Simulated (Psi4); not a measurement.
**A workflow on SOF2 (thionyl fluoride)**

Wanted: a structure relaxation (singlet SOF2, PBE0/def2-SVPD), then a single-point energy (doublet [SOF2]+, UPBE0/def2-SVPD), then a structure relaxation (doublet [SOF2]+, UPBE0/def2-SVPD), then the energy (doublet [SOF2]−, UPBE0/def2-SVPD), then a geometry optimisation (doublet [SOF2]−, UPBE0/def2-SVPD) of F2OS. 

The calculation is run with Psi4 1.11.

**What is known from experiment.**

Rotational spectroscopy of the gas gives, in the A-reduction, $A = 8614.8$ MHz, $B = 8356.95$ MHz and $C = 4952.94$ MHz, as compiled in a reference work [4]. These constants include vibrational averaging, which usually leaves them a few tenths of a percent below those of the static equilibrium structure. That difference far exceeds the last digits quoted, so a calculation without vibrational corrections should not be judged by them.

The molecule is pyramidal, with sulfur at the apex. Compiled bond lengths are $141.2$ pm for S–O [1] and $1.585 \pm 0.005$ Å for S–F [2]. The F–S–O angle is $106.8^\circ$ [1] and the F–S–F angle $92.8 \pm 1^\circ$ [2]. A rigid molecule built from these four values, with the most abundant isotopes, reproduces the three rotational constants to roughly $0.1\,\%$. This shows that the figures are mutually consistent, but not that they are independent.

The total dipole moment is $1.63$ D, also a compiled value [3]. By symmetry it lies in the mirror plane that contains the S–O bond.

The F 1s binding energy depends most on an outside calibration. Gas-phase photoelectron spectroscopy with Mg K$\alpha$ radiation puts it at $693.6$ eV, on a scale where F 1s of CHF$_3$ lies at $694.4$ eV [5]. Any revision of that reference moves the value equally. A Hartree–Fock orbital energy omits the relaxation around the core hole and so overestimates the binding energy.

Sources

[1] a printed reference work, on bond angles and electron pair repulsion in molecules
[2] a printed reference work, on bond lengths and angles of inorganic molecules
[3] a printed reference work, on dielectric and dipole properties of inorganic substances
[4] a printed reference work, on rotational and centrifugal distortion constants of asymmetric rotors
[5] a printed reference work, on fluorine core-level binding energies from photoelectron spectroscopy

The runs below aren't set against these values.

## (1) Starting point

The species is SOF2 (4 atoms), meant as a singlet with charge 0. SMILES: `O=S(F)F`. Geometry: relaxed at PBE0-D4/def2-TZVP. The run starts from this shape.

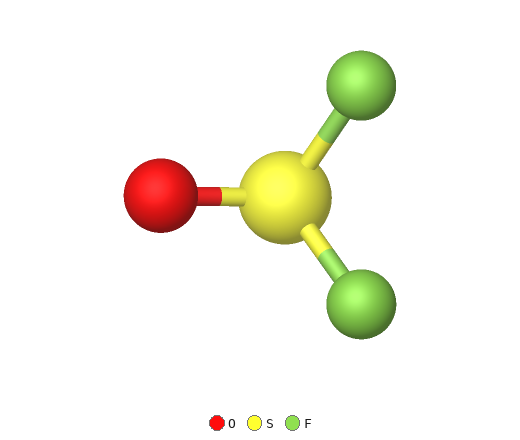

Viewed from a chosen angle; oxygen red, sulfur yellow, fluorine green.

## (2) A geometry optimisation at PBE0/def2-SVPD (density fitting) (run 1)

f2os.in reads:

```
memory 1600 mb

molecule {
  0 1
  O      1.76198064     0.12585576    -1.92336325
  S     -0.28591556    -0.80540127    -0.46430571
  F     -2.12480805     1.51971775     0.00075589
  F      0.64874298    -0.84017224     2.38691307
  units bohr
  symmetry c1
}


e_tot, wfn = optimize('pbe0/def2-SVPD', return_wfn=True)
print_variables()
```

On the command line:

```
$ psi4 -i f2os.in -o f2os.out -n 1
```

f2os.out:

```text
[...]
  Running in c1 symmetry.
[...]
  Nuclear repulsion =  193.929517276310037
[...]
  Multiplicity = 1
[...]
  Nalpha       = 21
  Nbeta        = 21
[...]
    Number of basis functions: 96
[...]
   @DF-RKS iter   1:  -672.13231829864776    2.93122e-01   7.78266e-03 ADIIS/DIIS
[...]
   @DF-RKS iter   7:  -672.34175722220539   -1.47793e-12   4.51125e-09 DIIS
[...]
    Orbital Energies [Eh]
    ---------------------
    Doubly Occupied:
       1A    -89.278722     2A    -24.840705     3A    -24.840675
       4A    -19.283834     5A     -8.249508     6A     -6.191928
       7A     -6.191388     8A     -6.183024     9A     -1.310560
      10A     -1.252149    11A     -1.135503    12A     -0.757669
      13A     -0.619876    14A     -0.584940    15A     -0.557784
      16A     -0.511793    17A     -0.500059    18A     -0.476499
      19A     -0.442634    20A     -0.415002    21A     -0.369844
[...]
  @DF-RKS Final Energy:  -672.34175722220539
   => Energetics <=
    Nuclear Repulsion Energy =            189.6618255295732922
    One-Electron Energy =               -1306.6145486961268034
    Two-Electron Energy =                 486.0296162179838575
    DFT Exchange-Correlation Energy =     -41.4186502736355990
    Empirical Dispersion Energy =           0.0000000000000000
    VV10 Nonlocal Energy =                  0.0000000000000000
    Total Energy =                       -672.3417572222053877
[...]
 Multipole Moments:
 ------------------------------------------------------------------------------------
     Multipole            Electronic (a.u.)      Nuclear  (a.u.)        Total (a.u.)
 ------------------------------------------------------------------------------------
 L = 1.  Multiply by 2.5417464519 to convert [e a0] to [Debye]
 Dipole X            :         -1.0679797            0.6482954           -0.4196843
 Dipole Y            :         -0.0843510           -0.4886482           -0.5729992
 Dipole Z            :          1.1578894           -1.2367779           -0.0788886
 Magnitude           :                                                    0.7146232
[...]
  -Total Gradient:
     Atom            X                  Y                   Z
    ------   -----------------  -----------------  -----------------
       1        0.000176002040     0.000007096007    -0.000197567951
       2       -0.000141133289    -0.000073008641     0.000091395981
       3        0.000081289404    -0.000118332978    -0.000122121629
       4        0.000019055307    -0.000065280858    -0.000175355500
[...]
```

On the terminal:

```text
Optimizer: Optimization complete!
```

Run time: 15 s. Hardware: 1 thread of Intel Xeon 6975P-C (Granite Rapids), shared host; peak memory 0.5 GiB.

Steps, from the record of the run:

| step | energy from the first frame kept (eV) | largest force (eV/Å) |
| --- | --- | --- |
| 0 | 0.0000 | 2.0573 |
| 1 | -0.0660 | 0.6814 |
| 2 | -0.0748 | 0.1259 |
| 3 | -0.0750 | 0.0574 |
| 4 | -0.0750 | 0.0136 |

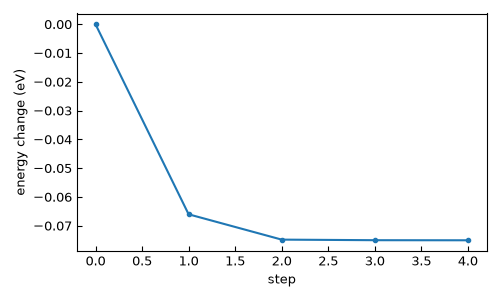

Energy along the run.

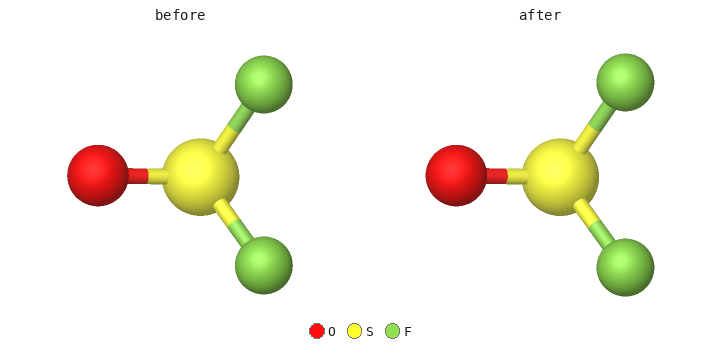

Before and after, at one scale.

After the run. Bond lengths: O1–S2 1.441 Å, S2–F3 1.630 Å, S2–F4 1.630 Å. Angles: O1–S2–F3 106.3°, O1–S2–F4 106.3°, F3–S2–F4 92.6°.

## (3) The doublet cation: the energy at UPBE0/def2-SVPD (density fitting) (run 2)

job.py reads:

```python
import psi4

psi4.set_memory('1600 MB')
psi4.set_num_threads(1)
psi4.core.set_output_file('output.dat', False)

mol = psi4.geometry("""
1 2
O
S 1 1.441433
F 2 1.629833 1 106.28898
F 2 1.629833 1 106.28902 3 -97.74756
units angstrom
symmetry c1
""")

options = {'basis': 'def2-SVPD', 'reference': 'uks'}
psi4.set_options(options)

e_tot, wfn = psi4.energy('pbe0', molecule=mol, return_wfn=True)
print('E =', round(e_tot, 9))
```

On the command line:

```
$ python job.py
```

output.dat:

```text
[...]
  Running in c1 symmetry.
[...]
  Nuclear repulsion =  189.661823184408405
[...]
  Multiplicity = 2
[...]
  Nalpha       = 21
  Nbeta        = 20
[...]
    Number of basis functions: 96
[...]
   @DF-UKS iter   1:  -671.61770839171845    6.57062e-01   7.77268e-03 ADIIS/DIIS
[...]
   @DF-UKS iter  11:  -671.87461022933530   -9.69351e-08   7.17516e-07 DIIS
[...]
   @S^2 Observed:                7.640973854E-01
[...]
    Orbital Energies [Eh]
    ---------------------
    Alpha Occupied:
       1A    -89.615823     2A    -25.143302     3A    -25.143271
       4A    -19.665903     5A     -8.584798     6A     -6.525977
       7A     -6.525705     8A     -6.521929     9A     -1.610387
      10A     -1.542821    11A     -1.490056    12A     -1.070119
      13A     -0.914988    14A     -0.905624    15A     -0.873452
      16A     -0.806877    17A     -0.790936    18A     -0.765667
      19A     -0.758038    20A     -0.736258    21A     -0.717975
    Alpha Virtual:
      22A     -0.374453    23A     -0.330081    24A     -0.248573
      25A     -0.157437    26A     -0.109626    27A     -0.105293
[...]
  @DF-UKS Final Energy:  -671.87461022933530
   => Energetics <=
    Nuclear Repulsion Energy =            189.6618231844084050
    One-Electron Energy =               -1293.4584080657596132
    Two-Electron Energy =                 473.0251193736881987
    DFT Exchange-Correlation Energy =     -41.1031447216722654
    Empirical Dispersion Energy =           0.0000000000000000
    VV10 Nonlocal Energy =                  0.0000000000000000
    Total Energy =                       -671.8746102293353033
[...]
 Multipole Moments:
 ------------------------------------------------------------------------------------
     Multipole            Electronic (a.u.)      Nuclear  (a.u.)        Total (a.u.)
 ------------------------------------------------------------------------------------
 L = 1.  Multiply by 2.5417464519 to convert [e a0] to [Debye]
 Dipole X            :         -0.1526359            0.8266481            0.6740121
 Dipole Y            :         -0.1332880            0.7217977            0.5885097
 Dipole Z            :          1.0489981           -0.9921412            0.0568569
 Magnitude           :                                                    0.8965873
[...]
```

Standard output:

```text
E = -671.874610229
```

Run time: 5.1 s. Hardware: 1 thread of Intel Xeon 6975P-C (Granite Rapids), shared host; peak memory 0.45 GiB.

## (4) The doublet cation: a geometry optimisation at UPBE0/def2-SVPD (density fitting) (run 3)

job.inp reads:

```
memory 1.6 GB

molecule mol {
  1 2
  O      0.950133     0.069916    -1.035204
  S     -0.151547    -0.437026    -0.256077
  F     -1.148490     0.826257     0.001948
  F      0.352876    -0.451230     1.293669
  units angstrom
  symmetry c1
}

set basis def2-SVPD
set reference uks
set geom_maxiter 50

optimize("pbe0")
```

On the command line:

```
$ psi4 -n 1 job.inp job.out
```

job.out:

```text
[...]
  Running in c1 symmetry.
[...]
  Nuclear repulsion =  189.661817170851805
[...]
  Multiplicity = 2
[...]
  Nalpha       = 21
  Nbeta        = 20
[...]
    Number of basis functions: 96
[...]
   @DF-UKS iter   1:  -671.61770841429905    6.57062e-01   7.77268e-03 DIIS/ADIIS
[...]
   @DF-UKS iter   9:  -671.88758973884569   -1.47793e-12   3.61867e-09 DIIS
[...]
   @S^2 Observed:                7.610586704E-01
[...]
  @DF-UKS Final Energy:  -671.88758973884569
   => Energetics <=
    Nuclear Repulsion Energy =            193.7545211828537219
    One-Electron Energy =               -1301.1454736465598216
    Two-Electron Energy =                 476.6491850886817474
    DFT Exchange-Correlation Energy =     -41.1458223638214236
    Empirical Dispersion Energy =           0.0000000000000000
    VV10 Nonlocal Energy =                  0.0000000000000000
    Total Energy =                       -671.8875897388456906
[...]
 Multipole Moments:
 ------------------------------------------------------------------------------------
     Multipole            Electronic (a.u.)      Nuclear  (a.u.)        Total (a.u.)
 ------------------------------------------------------------------------------------
 L = 1.  Multiply by 2.5417464519 to convert [e a0] to [Debye]
 Dipole X            :         -0.9033901            0.6959960           -0.2073941
 Dipole Y            :         -0.0650268           -0.3895568           -0.4545836
 Dipole Z            :          0.9856997           -1.1942201           -0.2085204
 Magnitude           :                                                    0.5414234
[...]
  -Total Gradient:
     Atom            X                  Y                   Z
    ------   -----------------  -----------------  -----------------
       1       -0.000061026586    -0.000036320433     0.000035006612
       2        0.000052084553     0.000129024573     0.000067082814
       3        0.000045460545     0.000135113229     0.000067624204
       4        0.000054645808     0.000127293182     0.000075523093
[...]
    Final optimized geometry and variables:
    Molecular point group: c1
    Full point group: C1
    Geometry (in Angstrom), charge = 1, multiplicity = 2:
    O            1.013512319782     0.089083209264    -1.089903354952
    S           -0.070525092440    -0.285472517868    -0.200355561810
    F           -1.117372679131     0.840932762653    -0.017948707258
    F            0.382773585398    -0.435516093292     1.272722236602
    Psi4 run time: 0:00:38.06
[...]
```

On the terminal:

```text
Optimizer: Optimization complete!
```

Wall time 39 s (1 thread of Intel Xeon 6975P-C (Granite Rapids), shared host); peak memory 0.5 GiB.

Steps, from the record of the run:

| step | energy from the first frame kept (eV) | largest force (eV/Å) |
| --- | --- | --- |
| 0 | 0.0000 | 5.0770 |
| 1 | -0.2688 | 2.1820 |
| 2 | -0.3352 | 0.9007 |
| 3 | -0.3439 | 0.5090 |
| 4 | -0.3499 | 0.3990 |
| 5 | -0.3531 | 0.0460 |
| 6 | -0.3532 | 0.0248 |
| 7 | -0.3532 | 0.0081 |

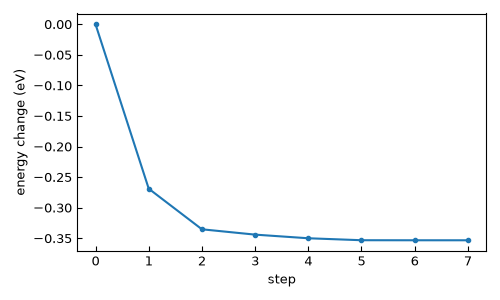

Energy along the run.

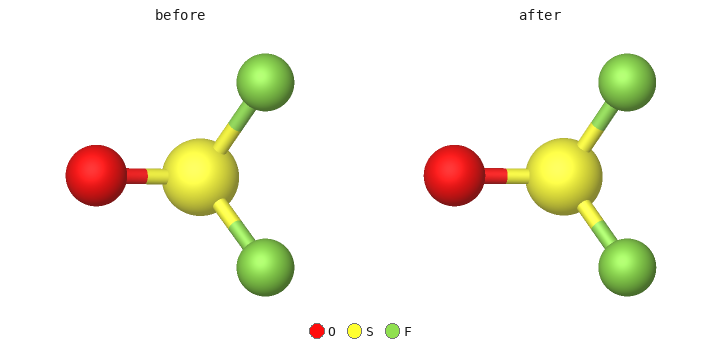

Before and after, at one scale.

After the run. Bond lengths: O1–S2 1.451 Å, S2–F3 1.549 Å, S2–F4 1.549 Å. Angles: O1–S2–F3 112.9°, O1–S2–F4 112.9°, F3–S2–F4 99.0°.

## (5) The doublet anion: a single-point energy at UPBE0/def2-SVPD (density fitting) (run 4)

job.dat reads:

```
memory 1.6 GB

molecule {
  -1 2
  O      0.950133     0.069916    -1.035204
  S     -0.151547    -0.437026    -0.256077
  F     -1.148490     0.826257     0.001948
  F      0.352876    -0.451230     1.293669
  units angstrom
  symmetry c1
}

set globals {
  reference uks
}

e_tot, wfn = energy("pbe0/def2-SVPD", return_wfn=True)
print_variables()
```

On the command line:

```
$ psi4 -n 1 job.dat job.out
```

job.out:

```text
[...]
  Running in c1 symmetry.
[...]
  Nuclear repulsion =  189.661817170851805
[...]
  Multiplicity = 2
[...]
  Nalpha       = 22
  Nbeta        = 21
[...]
    Number of basis functions: 96
[...]
   @DF-UKS iter   1:  -672.07976859453231    1.95002e-01   8.22907e-03 DIIS/ADIIS
[...]
   @DF-UKS iter  10:  -672.32811771451838   -3.04362e-07   8.53165e-07 DIIS
[...]
   @S^2 Observed:                7.530944909E-01
[...]
    Orbital Energies [Eh]
    ---------------------
    Alpha Occupied:
       1A    -88.981717     2A    -24.590447     3A    -24.590417
       4A    -19.016705     5A     -7.956213     6A     -5.899178
       7A     -5.897816     8A     -5.890571     9A     -1.065050
      10A     -1.010781    11A     -0.878040    12A     -0.510300
      13A     -0.381237    14A     -0.338743    15A     -0.315287
      16A     -0.273878    17A     -0.263245    18A     -0.239722
      19A     -0.196474    20A     -0.177588    21A     -0.121075
      22A      0.090259
    Alpha Virtual:
      23A      0.171361    24A      0.176248    25A      0.181513
[...]
  @DF-UKS Final Energy:  -672.32811771451838
   => Energetics <=
    Nuclear Repulsion Energy =            189.6618171708518048
    One-Electron Energy =               -1317.4704894456626789
    Two-Electron Energy =                 497.1344113176077144
    DFT Exchange-Correlation Energy =     -41.6538567573153742
    Empirical Dispersion Energy =           0.0000000000000000
    VV10 Nonlocal Energy =                  0.0000000000000000
    Total Energy =                       -672.3281177145183847
[...]
 Multipole Moments:
 ------------------------------------------------------------------------------------
     Multipole            Electronic (a.u.)      Nuclear  (a.u.)        Total (a.u.)
 ------------------------------------------------------------------------------------
 L = 1.  Multiply by 2.5417464519 to convert [e a0] to [Debye]
 Dipole X            :         -0.8346006            0.6482955           -0.1863051
 Dipole Y            :          0.7013375           -0.4886485            0.2126890
 Dipole Z            :          1.6636655           -1.2367778            0.4268877
 Magnitude           :                                                    0.5120345
[...]
```

Run time: 5.1 s. Hardware: 1 thread of Intel Xeon 6975P-C (Granite Rapids), shared host; peak memory 0.45 GiB.

## (6) The doublet anion: a geometry optimisation at UPBE0/def2-SVPD (density fitting) (run 5)

input.dat reads:

```
memory 1600 MB

molecule m {
  -1 2
  O
  S 1 r2
  F 2 r3 1 a3
  F 2 r4 1 a4 3 d4

  r2 = 1.441433
  r3 = 1.629833
  a3 = 106.28898
  r4 = 1.629833
  a4 = 106.28902
  d4 = -97.74756
  units angstrom
  symmetry c1
}

set {
  reference uks
  geom_maxiter 50
}

result, w = optimize("pbe0/def2-SVPD", return_wfn=True)
```

On the command line:

```
$ psi4 -n 1 input.dat output.dat
```

output.dat:

```text
[...]
  Running in c1 symmetry.
[...]
  Nuclear repulsion =  189.661823184408405
[...]
  Multiplicity = 2
[...]
  Nalpha       = 22
  Nbeta        = 21
[...]
    Number of basis functions: 96
[...]
   @DF-UKS iter   1:  -672.07976852344723    1.95002e-01   8.22907e-03 DIIS/ADIIS
[...]
   @DF-UKS iter   8:  -672.36948108450395   -3.86535e-12   5.70342e-09 DIIS
[...]
   @S^2 Observed:                7.546522833E-01
[...]
  @DF-UKS Final Energy:  -672.36948108450395
   => Energetics <=
    Nuclear Repulsion Energy =            174.9905064166584907
    One-Electron Energy =               -1289.7942779566917579
    Two-Electron Energy =                 484.0019514801023774
    DFT Exchange-Correlation Energy =     -41.5676610245731126
    Empirical Dispersion Energy =           0.0000000000000000
    VV10 Nonlocal Energy =                  0.0000000000000000
    Total Energy =                       -672.3694810845039456
[...]
 Multipole Moments:
 ------------------------------------------------------------------------------------
     Multipole            Electronic (a.u.)      Nuclear  (a.u.)        Total (a.u.)
 ------------------------------------------------------------------------------------
 L = 1.  Multiply by 2.5417464519 to convert [e a0] to [Debye]
 Dipole X            :         -0.5037464            0.9481705            0.4444241
 Dipole Y            :         -0.5768540            1.0857806            0.5089266
 Dipole Z            :          1.2780312           -0.9826555            0.2953757
 Magnitude           :                                                    0.7374048
[...]
  -Total Gradient:
     Atom            X                  Y                   Z
    ------   -----------------  -----------------  -----------------
       1       -0.000017468360    -0.000020021372    -0.000025125860
       2       -0.000058382981    -0.000066777843     0.000111136435
       3       -0.000036568006    -0.000005713873     0.000070950826
       4       -0.000000654666    -0.000036963516     0.000070946406
[...]
    Final optimized geometry and variables:
    Molecular point group: c1
    Full point group: C1
    Geometry (in Angstrom), charge = -1, multiplicity = 2:
    O
    S             1          r2
    F             2          r3      1          a3
    F             2          r4      1          a4      3          d4
    a3        =  103.4915688665
    a4        =  103.4916099049
    d4        =  -82.2589602011
    r2        =    1.4954727577
    r3        =    1.8452833048
    r4        =    1.8452824860
[...]
```

Standard output:

```text
Optimizer: Optimization complete!
```

It took 41 s on 1 thread of Intel Xeon 6975P-C (Granite Rapids), shared host; peak memory 0.5 GiB.

Steps, from the record of the run:

| step | energy from the first frame kept (eV) | largest force (eV/Å) |
| --- | --- | --- |
| 0 | 0.0000 | 7.8613 |
| 1 | -0.8217 | 3.4719 |
| 2 | -1.0788 | 1.1747 |
| 3 | -1.0896 | 1.3004 |
| 4 | -1.1219 | 0.6258 |
| 5 | -1.1253 | 0.1129 |
| 6 | -1.1255 | 0.0241 |
| 7 | -1.1256 | 0.0073 |

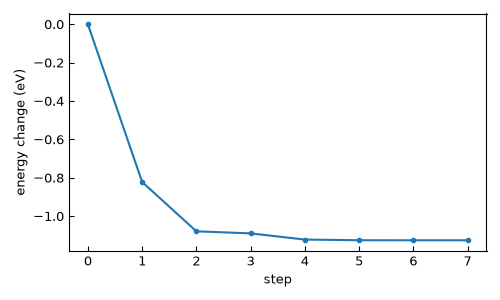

Energy along the run.

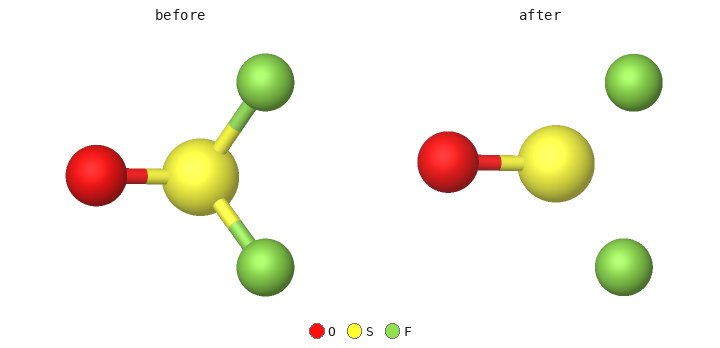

Before and after, at one scale.

After the run. Bond lengths: O1–S2 1.495 Å, S2–F3 1.845 Å, S2–F4 1.845 Å. Angles: O1–S2–F3 103.5°, O1–S2–F4 103.5°, F3–S2–F4 79.5°.

## (7) Outcome

| quantity | value |
| --- | --- |
| run 1, PBE0/def2-SVPD: total energy at the end | -672.34176 Eh |
| run 1, PBE0/def2-SVPD: dipole moment | 1.82 D |
| run 1, PBE0/def2-SVPD: HOMO energy | -10.06 eV |
| run 1, PBE0/def2-SVPD: LUMO energy | -1.93 eV |
| run 1, PBE0/def2-SVPD: HOMO–LUMO gap | 8.13 eV |
| doublet cation, run 2: total energy | -671.87461 Eh |
| doublet cation, run 2: HOMO energy (highest over α and β) | -19.54 eV |
| doublet cation, run 2: LUMO energy (lowest over α and β) | -15.36 eV |
| doublet cation, run 2: ⟨S²⟩ | 0.764 |
| doublet cation, run 3: total energy at the end | -671.88759 Eh |
| doublet cation, run 3: HOMO energy (highest over α and β) | -18.83 eV |
| doublet cation, run 3: LUMO energy (lowest over α and β) | -14.55 eV |
| doublet cation, run 3: ⟨S²⟩ | 0.761 |
| doublet anion, run 4: total energy | -672.32812 Eh |
| doublet anion, run 4: HOMO energy (highest over α and β) | 2.46 eV |
| doublet anion, run 4: LUMO energy (lowest over α and β) | 4.66 eV |
| doublet anion, run 4: ⟨S²⟩ | 0.753 |
| doublet anion, run 5: total energy at the end | -672.36948 Eh |
| doublet anion, run 5: HOMO energy (highest over α and β) | 0.48 eV |
| doublet anion, run 5: LUMO energy (lowest over α and β) | 3.83 eV |
| doublet anion, run 5: ⟨S²⟩ | 0.755 |
| adiabatic electron affinity (to the doublet anion, no zero-point term) | 0.754 eV |
| adiabatic ionisation energy (to the doublet cation, no zero-point term) | 12.359 eV |

The adiabatic electron affinity (to the doublet anion, no zero-point term) is 0.75 eV (17.4 kcal/mol). The adiabatic ionisation energy (to the doublet cation, no zero-point term) is 12.36 eV (285 kcal/mol). The optimisation (run 1, PBE0/def2-SVPD) took 5 steps and changed the energy by -0.075 eV. The optimisation (doublet cation, run 3) took 8 steps and changed the energy by -0.353 eV. The HOMO (doublet anion, run 4) lies at positive energy, 2.46 eV; only total energies tell whether the electron is bound. The optimisation (doublet anion, run 5) took 8 steps and changed the energy by -1.126 eV.
